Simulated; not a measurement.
**CH6Si (methylsilane): levels of theory compared**

Aim: a comparison of 6 runs (B2PLYP/STO-3G, BHLYP/STO-3G, BLYP/STO-3G, PBE0/STO-3G, UPBE/STO-3G, BCCD(T)/STO-3G) of CH6Si (methylsilane). 

The results are computed with an electronic-structure code.

47 further runs of the same task are left out: 1 that didn't finish, 46 set aside as unsound or not needed.

**Experimental background.**

Methylsilane is a symmetric rotor whose threefold axis runs along the C–Si bond. A compilation of rotational spectroscopy gives the rotational constant B, perpendicular to that axis, as 10968.96 MHz [5]. The compiled C–Si bond length is 1.867 Å [4], and the compiled electric dipole moment of the gas-phase molecule is 0.735 D [1].

The gas-phase heat of formation from the elements is listed as −8.0 kcal/mol, a compiled experimental value [3]. For breaking one Si–H bond to give CH₃SiH₂ and H, a reference work lists an enthalpy of 374.9 kJ/mol at 298 K [6]; this is an older value, and later work puts it higher. Zero-point energy, only partly offset by thermal terms, places this enthalpy roughly 20 kJ/mol below the static bond energy.

Fragmentation on ionization was studied in the gas phase by electron impact with the retarding potential difference method. The compiled appearance energies are 11.45 ± 0.05 eV for CH₄Si⁺, formed with loss of H₂, 11.80 ± 0.05 eV for CH₅Si⁺, formed with loss of H, and 14.05 ± 0.05 eV for CH₃Si⁺, formed with loss of H₂ and H [2]. Among these three channels, loss of H₂ thus opens first, 0.35 eV below loss of a hydrogen atom. These energies are onsets of ion formation, not adiabatic reaction energies.

Sources

[1] a printed reference work, on gas-phase electric dipole moments of small molecules
[2] a printed reference work, on ionization and appearance potentials of silicon compounds
[3] a printed reference work, on calculated and experimental heats of formation of molecules
[4] a printed reference work, on pi bonding and geometry of small molecules
[5] a printed reference work, on rotational energy levels of symmetric rotor molecules
[6] a printed reference work, on bond dissociation energies of polyatomic molecules

The runs below aren't set against these values.

## 1. The molecule

CH6Si has 8 atoms, charge 0, and is taken as a singlet. As SMILES, `C[SiH3]`. The H5–C1 distance was set to 1.638 Å, away from the relaxed value. At this shape a bond of the SMILES string is far longer than usual.

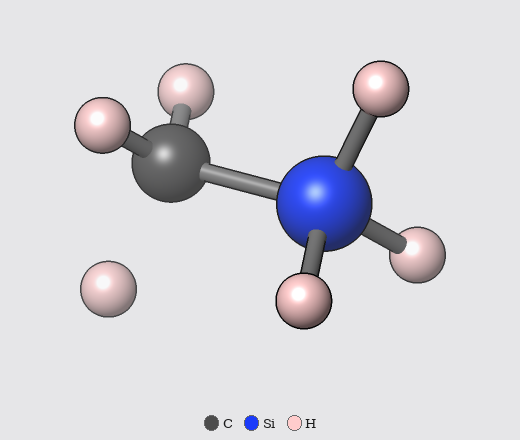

Viewed from a chosen angle; carbon dark grey, silicon blue, hydrogen pink.

## 2. A single-point energy at B2PLYP/STO-3G (run 1)

Input file input.yaml:

```yaml
crystal:
  periodic: [false, false, false]
  atoms:
    - symbol: C
      position_ang: [-0.315561, -0.280792, -0.843512]
    - symbol: Si
      position_ang: [0.028359, -0.735082, 0.938288]
    - symbol: H
      position_ang: [-1.374531, -0.408022, -1.078792]
    - symbol: H
      position_ang: [0.261409, -0.911952, -1.523012]
    - symbol: H
      position_ang: [0.086600, 1.280720, -1.133860]
    - symbol: H
      position_ang: [-0.759021, 0.125688, 1.862178]
    - symbol: H
      position_ang: [1.471499, -0.560542, 1.256658]
    - symbol: H
      position_ang: [-0.337171, -2.153742, 1.199568]
basis:
  gaussian:
    orbitals: STO-3G
hamiltonian:
  xc: {name: B2PLYP}
correlation:
  frozen_orbitals: {C: 1, H: 0, Si: 5}
accuracy: high
```

Launch:

```
$ dft run input.yaml --threads 1 --pin off --max-ram 3480MiB --events-out events.jsonl --progress --plain --runs-dir runs
```

What it wrote:

```text
Warning: RAYON_NUM_THREADS=1 ignored (pool sized by the plan → 1); use --threads N
Functional definition: B2PLYP
  name "B2PLYP"
  parameter a = 0.53
  parameter c = 0.27
  exchange = (1 - a)*b88_x + a*exact_x
  correlation = (1 - c)*lyp_c + c*(mp2_os + mp2_ss)
360 factors; integrals over basis functions are off by at most 1.4e-8 eV
mean field evaluation 1: about -8897.8133 eV, gradient 1.0e1 eV
mean field evaluation 2: about -8897.7698 eV, gradient 1.0e1 eV
mean field evaluation 4: about -8898.2113 eV, gradient 1.0e0 eV
mean field evaluation 8: about -8898.2148 eV, gradient 2.2e-3 eV
mean field evaluation 16: about -8898.2148 eV, gradient 1.9e-8 eV
mean field -8898.21476922 eV, -327.0033613424 hartree, gradient 1.9e-8 eV, S^2 0.000000; 0 other end points of the search recorded, 0 dependent functions left out
6 core orbitals not correlated: weight in the atoms' cores, before any rotation towards them, 1.000 or more for the frozen orbitals, at most 0.000 for the correlated occupied ones
reference -8898.21478857 eV, -327.0033620532 hartree; 7, 7 occupied and 7, 7 virtual orbitals, 360 factors
second order -4.16898722 eV of doubles, -0.00000000 eV of singles
Total energy: -8899.34041512 eV, -327.0447280660 hartree
```

Run time: 1.7 s. Hardware: 1 thread of Arm Neoverse V2, shared host; peak memory 0.11 GiB.

## 3. The energy at BHLYP/STO-3G (run 2)

Input file input.yaml:

```yaml
crystal:
  periodic: [false, false, false]
  atoms:
    - {symbol: C, position_ang: [-0.315561, -0.280792, -0.843512]}
    - {symbol: Si, position_ang: [0.028359, -0.735082, 0.938288]}
    - {symbol: H, position_ang: [-1.374531, -0.408022, -1.078792]}
    - {symbol: H, position_ang: [0.261409, -0.911952, -1.523012]}
    - {symbol: H, position_ang: [0.086600, 1.280720, -1.133860]}
    - {symbol: H, position_ang: [-0.759021, 0.125688, 1.862178]}
    - {symbol: H, position_ang: [1.471499, -0.560542, 1.256658]}
    - {symbol: H, position_ang: [-0.337171, -2.153742, 1.199568]}
basis:
  gaussian:
    orbitals: STO-3G
magnetization:
  spin_polarized: false
  initial_magnetization: 0
hamiltonian:
  xc: {name: BHLYP}
accuracy: high
```

Launch:

```
$ dft run input.yaml --threads 1 --pin off --max-ram 3480MiB --events-out events.jsonl --progress --plain --runs-dir runs
```

What it wrote:

```text
Warning: RAYON_NUM_THREADS=1 ignored (pool sized by the plan → 1); use --threads N
Functional definition: BHLYP
  name "BHLYP"
  parameter a = 0.5
  exchange = (1 - a)*b88_x + a*exact_x
  correlation = lyp_c
360 factors; integrals over basis functions are off by at most 1.4e-8 eV
mean field evaluation 1: about -8904.3812 eV, gradient 1.0e1 eV
mean field evaluation 2: about -8904.7754 eV, gradient 3.9e0 eV
mean field evaluation 4: about -8904.8304 eV, gradient 4.6e-1 eV
mean field evaluation 8: about -8904.7728 eV, gradient 9.7e-4 eV
mean field evaluation 16: about -8904.7728 eV, gradient 2.0e-8 eV
mean field -8904.77280945 eV, -327.2443648756 hartree, gradient 2.0e-8 eV, S^2 0.000000; 0 other end points of the search recorded, 0 dependent functions left out
reference -8904.77283010 eV, -327.2443656343 hartree; 13, 13 occupied and 7, 7 virtual orbitals, 360 factors
Total energy: -8904.77283010 eV, -327.2443656343 hartree
```

Wall time 1.3 s (1 thread of Arm Neoverse V2, shared host); peak memory 0.1 GiB.

Runs 3 to 5 aren't shown in full; the table further down has their settings and results.

## 4. The energy at BCCD(T)/STO-3G (run 6)

input.yaml, as its differences from that of step 3:

```diff
@@ -1 +1,3 @@
+basis:
+  gaussian: {orbitals: STO-3G}
 crystal:
@@ -11,10 +13,4 @@
     - {symbol: H, position_ang: [-0.337171, -2.153742, 1.199568]}
-basis:
-  gaussian:
-    orbitals: STO-3G
-magnetization:
-  spin_polarized: false
-  initial_magnetization: 0
-hamiltonian:
-  xc: {name: BHLYP}
+correlation: {method: bccd_t, frozen_orbitals: {C: 1, H: 0, Si: 5}}
 accuracy: high
+scf: {omitted_lower_state_checks: [cluster_reference, increment]}
```

Launch:

```
$ dft run input.yaml --threads 1 --pin off --max-ram 3480MiB --events-out events.jsonl --progress --plain --runs-dir runs
```

What it wrote, shortened:

```text
Warning: RAYON_NUM_THREADS=1 ignored (pool sized by the plan → 1); use --threads N
Functional definition: HF
  name "HF"
[...]
360 factors; integrals over basis functions are off by at most 1.4e-8 eV
[...]
mean field -8881.23385091 eV, -326.3793241045 hartree, gradient 5.9e-8 eV, S^2 0.000000; 0 other end points of the search recorded, 0 dependent functions left out; unrestricted orbitals would lower it
6 core orbitals not correlated: weight in the atoms' cores, before any rotation towards them, 1.000 or more for the frozen orbitals, at most 0.000 for the correlated occupied ones
reference -8881.23385091 eV, -326.3793241045 hartree; 7, 7 occupied and 7, 7 virtual orbitals, 360 factors
second order -3.24199724 eV of doubles, -0.00000000 eV of singles
cycle   1  -4.08852507 eV  change   -8.5e-1 eV  update   8.2e-2
[...]
cycle  21  -4.62219210 eV  change   7.2e-10 eV  update  2.4e-10
perturbative correction -0.03117589 eV, -0.0011456930 hartree
Total energy: -8885.88721891 eV, -326.5503322242 hartree
Checks for a lower state left out: cluster_reference, increment
```

Wall time 0.16 s (1 thread of Arm Neoverse V2, shared host).

## 5. The series

| run | level | frozen core orbitals | energy (Eh) | wall time |
| --- | --- | --- | --- | --- |
| 1 | B2PLYP/STO-3G | 6 | -327.044728 | 1.7 s |
| 2 | BHLYP/STO-3G | – | -327.244366 | 1.3 s |
| 3 | BLYP/STO-3G | – | -327.213181 | 1.2 s |
| 4 | PBE0/STO-3G | – | -327.107727 | 1.2 s |
| 5 | UPBE/STO-3G | – | -327.054841 | 1.9 s |
| 6 | BCCD(T)/STO-3G | 6 | -326.550332 | 0.16 s |

## 6. Summary of results

| quantity | value |
| --- | --- |
| run 6: total energy | -326.55033 Eh |
| run 6: correlation energy (6 core orbitals frozen) | -171.0 mEh |
| run 6: (T) correction | -1.15 mEh |

In words: Totals of different functionals can't be ranked against each other. In run 6 the log says that unrestricted orbitals would lower the reference, so the values rest on an unstable closed-shell determinant (other closed-shell runs at this shape may share the fault). In runs 1, 2, 3, 4, 5, 6 the basis is minimal, so the values are rough. All runs together took 7.4 s, the longest 1.9 s.
